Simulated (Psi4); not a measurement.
# ICl (iodine monochloride): r2SCAN/def2-TZVP (core potential)

Aim: the vertical singlet–triplet gap of ICl (iodine monochloride) at r2SCAN/def2-TZVP (core potential), from 2 runs. 

The calculation is run with Psi4 1.11.

4 further runs of the same task are left out: 4 that didn't finish.

**Experimental background.**

All values here are compiled ones from reference works and refer to the gas.

Thermochemistry gives a small positive enthalpy of formation from the elements. At 298 K it is 17.5 ± 0.1 kJ/mol [2], and another compilation has a standard value of 4.25 kcal/mol [1], about 18 kJ/mol. At 0 K the values are 19.1 ± 0.1 kJ/mol [2] and 4.574 ± 0.025 kcal/mol [3], which agree within their uncertainties. The reference state of iodine is the crystal, so a calculated formation enthalpy also needs the energy of solid iodine; the dissociation energy avoids this.

For dissociation into atoms, compiled thermochemical data give 49.6 kcal/mol at 298 K [4]. This is slightly low for that temperature, where the usual value is a little over 50 kcal/mol. Other compilations give an experimental bond energy of 50.5 kcal/mol [5] and a dissociation energy of 2.16 eV [6], about 50 kcal/mol. A static calculation without spin-orbit coupling overestimates the dissociation energy by roughly 0.35 eV, mostly because it misses the fine-structure lowering of the free iodine atom, and by a further 0.02 eV or so if zero-point energy is omitted.

Ionisation of the molecule requires 10.088 ± 0.01 eV [2].

For the bond length, a compilation based mainly on molecular spectroscopy gives 2.32 Å [7], and another gives 2.3207 Å [8].

Hyperfine structure in the microwave rotational spectrum gives a ³⁵Cl quadrupole coupling constant, eQq/h, of −82.5 MHz [10]; the same magnitude appears in a second compilation [9]. This is an older result, and later work gives about −86 MHz. For ¹²⁷I the compiled magnitude is 2944 MHz [9], also an old value, with later measurements slightly smaller.

Sources

[1] a printed reference work, on standard formation enthalpies of inorganic substances
[2] a printed reference work, on gas-phase ionization energies and ion thermochemistry of chlorine compounds
[3] a printed reference work, on enthalpies of formation of small gas molecules
[4] a printed reference work, on bond dissociation energies of gaseous molecules
[5] a printed reference work, on polar covalence and bond energies of gaseous halides
[6] a printed reference work, on electron affinities and diatomic molecule dissociation energies
[7] a printed reference work, on bond energies and bond lengths of simple molecules
[8] a printed reference work, on bond force constants and lengths of diatomic molecules
[9] a printed reference work, on nuclear quadrupole coupling in diatomic halides
[10] a printed reference work, on nuclear quadrupole coupling constants and chemical bonding

The runs below aren't set against these values.

## (1) The system as given

The species is ICl (2 atoms), meant as a singlet with charge 0. SMILES: `ClI`. Geometry: relaxed at PBE0-D4/def2-TZVP.

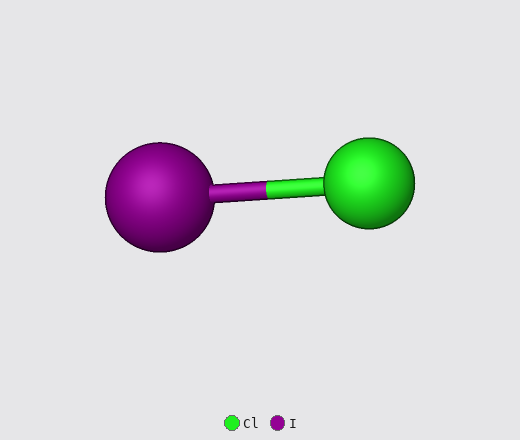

Viewed from a chosen angle; chlorine green, iodine purple.

## (2) The energy at r2SCAN/def2-TZVP (core potential)

Contents of job.json:

```json
{
 "schema_name": "qcschema_input",
 "schema_version": 1,
 "molecule": {
  "schema_name": "qcschema_molecule",
  "schema_version": 2,
  "symbols": ["Cl", "I"],
  "geometry": [0.0, 0.0, -0.00487549, 0.0, 0.0, 4.36356659],
  "molecular_charge": 0,
  "molecular_multiplicity": 1,
  "fix_symmetry": "c1",
  "fix_com": true,
  "fix_orientation": true
 },
 "driver": "energy",
 "model": {
  "method": "r2scan",
  "basis": "def2-TZVP"
 },
 "keywords": {
  "reference": "rks",
  "puream": true,
  "e_convergence": 1e-09,
  "d_convergence": 1e-08,
  "scf_type": "pk",
  "dft_radial_points": 99,
  "dft_spherical_points": 590,
  "scf_properties": ["QUADRUPOLE", "LOWDIN_CHARGES", "DIPOLE"]
 }
}
```

Launch:

```bash
$ psi4 --qcschema job.json -n 1 --memory 2200MB
```

stdout (excerpt; [...] marks lines left out):

```text
[...]
    !!!  WARNING: ECP capability is in beta. Please check occupations closely.  !!!
[...]
  Running in c1 symmetry.
[...]
  Nuclear repulsion =   97.288688327990840
[...]
  Multiplicity = 1
[...]
  Nalpha       = 21
  Nbeta        = 21
[...]
    Number of basis functions: 87
[...]
   @RKS iter   1:  -757.73095419939250   -2.00475e+00   9.62859e-03 ADIIS/DIIS
[...]
   @RKS iter  11:  -757.99986800059582   -2.27374e-13   1.21923e-09 DIIS
[...]
    Orbital Energies [Eh]
    ---------------------
    Doubly Occupied:
       1A   -101.216428     2A     -9.391558     3A     -7.137502
       4A     -7.125770     5A     -7.125770     6A     -6.827136
       7A     -4.853708     8A     -4.833621     9A     -4.833621
      10A     -1.903623    11A     -1.897657    12A     -1.897657
      13A     -1.881568    14A     -1.881568    15A     -0.819879
      16A     -0.663963    17A     -0.406736    18A     -0.341349
      19A     -0.341349    20A     -0.252930    21A     -0.252930
[...]
  @RKS Final Energy:  -757.99986800059582
   => Energetics <=
    Nuclear Repulsion Energy =             97.2886883279908403
    One-Electron Energy =               -1346.9676838443788256
    Two-Electron Energy =                 542.2430335312345733
    DFT Exchange-Correlation Energy =     -50.5639060154425124
    Empirical Dispersion Energy =           0.0000000000000000
    VV10 Nonlocal Energy =                  0.0000000000000000
    Total Energy =                       -757.9998680005958249
[...]
 Multipole Moments:
 ------------------------------------------------------------------------------------
     Multipole            Electronic (a.u.)      Nuclear  (a.u.)        Total (a.u.)
 ------------------------------------------------------------------------------------
 L = 1.  Multiply by 2.5417464519 to convert [e a0] to [Debye]
 Dipole X            :          0.0000000            0.0000000            0.0000000
 Dipole Y            :          0.0000000            0.0000000            0.0000000
 Dipole Z            :       -108.5762512          109.0062814            0.4300302
 Magnitude           :                                                    0.4300302
 L = 2.  Multiply by 1.3450342976 to convert [e a0^2] to [Debye ang]
 Quadrupole XX       :        -29.5486831            0.0000000          -29.5486831
 Quadrupole XY       :          0.0000000            0.0000000            0.0000000
[...]
```

The result, in JSON:

```text
{
 "driver": "energy",
 "model": {
  "method": "r2scan",
  "basis": "def2-TZVP"
 },
 "success": true,
 "return_result": -757.9998680005958,
 "properties": {
  "calcinfo_nbasis": 87,
  "calcinfo_nmo": 87,
  "calcinfo_nalpha": 21,
  "calcinfo_nbeta": 21,
  "calcinfo_natom": 2,
  "nuclear_repulsion_energy": 97.28868832799084,
  "return_energy": -757.9998680005958,
  "scf_one_electron_energy": -1346.9676838443788,
  "scf_two_electron_energy": 542.2430335312346,
  "scf_xc_energy": -50.56390601544251,
  "scf_dipole_moment": [1.1187093910773324e-08, 3.778750530335455e-08, 0.4300302287566069],
  "scf_total_energy": -757.9998680005958,
  "scf_iterations": 11
 }
}
```

Wall time 6 s (1 thread of AMD EPYC 9R45 (Zen 5), shared host); peak memory 0.85 GiB.

## (3) The triplet, same level

Contents of calc.in:

```
memory 2200 mb

molecule mol {
  0 3
  Cl     0.000000     0.000000    -0.002580
  I      0.000000     0.000000     2.309100
  symmetry c1
}

set reference uks
set puream true
set e_convergence 1e-09
set d_convergence 1e-08
set scf_type pk
set dft_radial_points 99
set dft_spherical_points 590
set maxiter 100

e, wfn = energy("r2scan/def2-TZVP", return_wfn=True)
oeprop(wfn, "DIPOLE", "QUADRUPOLE", "MAYER_INDICES")
```

Launch:

```bash
$ psi4 -n 1 calc.in calc.out
```

calc.out (excerpt; [...] marks lines left out):

```text
[...]
    !!!  WARNING: ECP capability is in beta. Please check occupations closely.  !!!
[...]
  Running in c1 symmetry.
[...]
  Nuclear repulsion =   97.288688112000813
[...]
  Multiplicity = 3
[...]
  Nalpha       = 22
  Nbeta        = 20
[...]
    Number of basis functions: 87
[...]
   @UKS iter   1:  -757.53770885540700   -1.81146e+00   1.06066e-02 ADIIS/DIIS
[...]
   @UKS iter  55:  -757.92566401038380   -3.97904e-12   7.31830e-09 DIIS
[...]
   @S^2 Observed:                2.006258679E+00
[...]
  @UKS Final Energy:  -757.92566401038380
   => Energetics <=
    Nuclear Repulsion Energy =             97.2886881120008127
    One-Electron Energy =               -1347.0213824201059651
    Two-Electron Energy =                 542.3976189984273333
    DFT Exchange-Correlation Energy =     -50.5905887007058368
    Empirical Dispersion Energy =           0.0000000000000000
    VV10 Nonlocal Energy =                  0.0000000000000000
    Total Energy =                       -757.9256640103837981
[...]
 Multipole Moments:
 ------------------------------------------------------------------------------------
     Multipole            Electronic (a.u.)      Nuclear  (a.u.)        Total (a.u.)
 ------------------------------------------------------------------------------------
 L = 1.  Multiply by 2.5417464519 to convert [e a0] to [Debye]
 Dipole X            :         -0.0000000            0.0000000           -0.0000000
 Dipole Y            :          0.0000000            0.0000000            0.0000000
 Dipole Z            :         35.1080504          -34.6282319            0.4798185
 Magnitude           :                                                    0.4798185
 L = 2.  Multiply by 1.3450342976 to convert [e a0^2] to [Debye ang]
 Quadrupole XX       :        -29.5265607            0.0000000          -29.5265607
 Quadrupole XY       :          0.5754724            0.0000000            0.5754724
[...]
```

It took 35 s on 1 thread of AMD EPYC 9R45 (Zen 5), shared host; peak memory 0.85 GiB.

## (4) What came out

Level: r2SCAN/def2-TZVP (core potential).

```
                                        quantity          value
                           singlet: total energy  -757.99987 Eh
                          singlet: dipole moment         1.09 D
                            singlet: HOMO energy       -6.88 eV
                            singlet: LUMO energy       -4.25 eV
                          singlet: HOMO–LUMO gap        2.63 eV
                           triplet: total energy  -757.92566 Eh
                          triplet: dipole moment         1.22 D
     triplet: HOMO energy (highest over α and β)       -4.85 eV
                                   triplet: ⟨S²⟩          2.006
vertical energy of the triplet above the singlet       2.019 eV
```

**Reading.** At this shape the triplet lies 2.02 eV (195 kJ/mol) above the singlet.
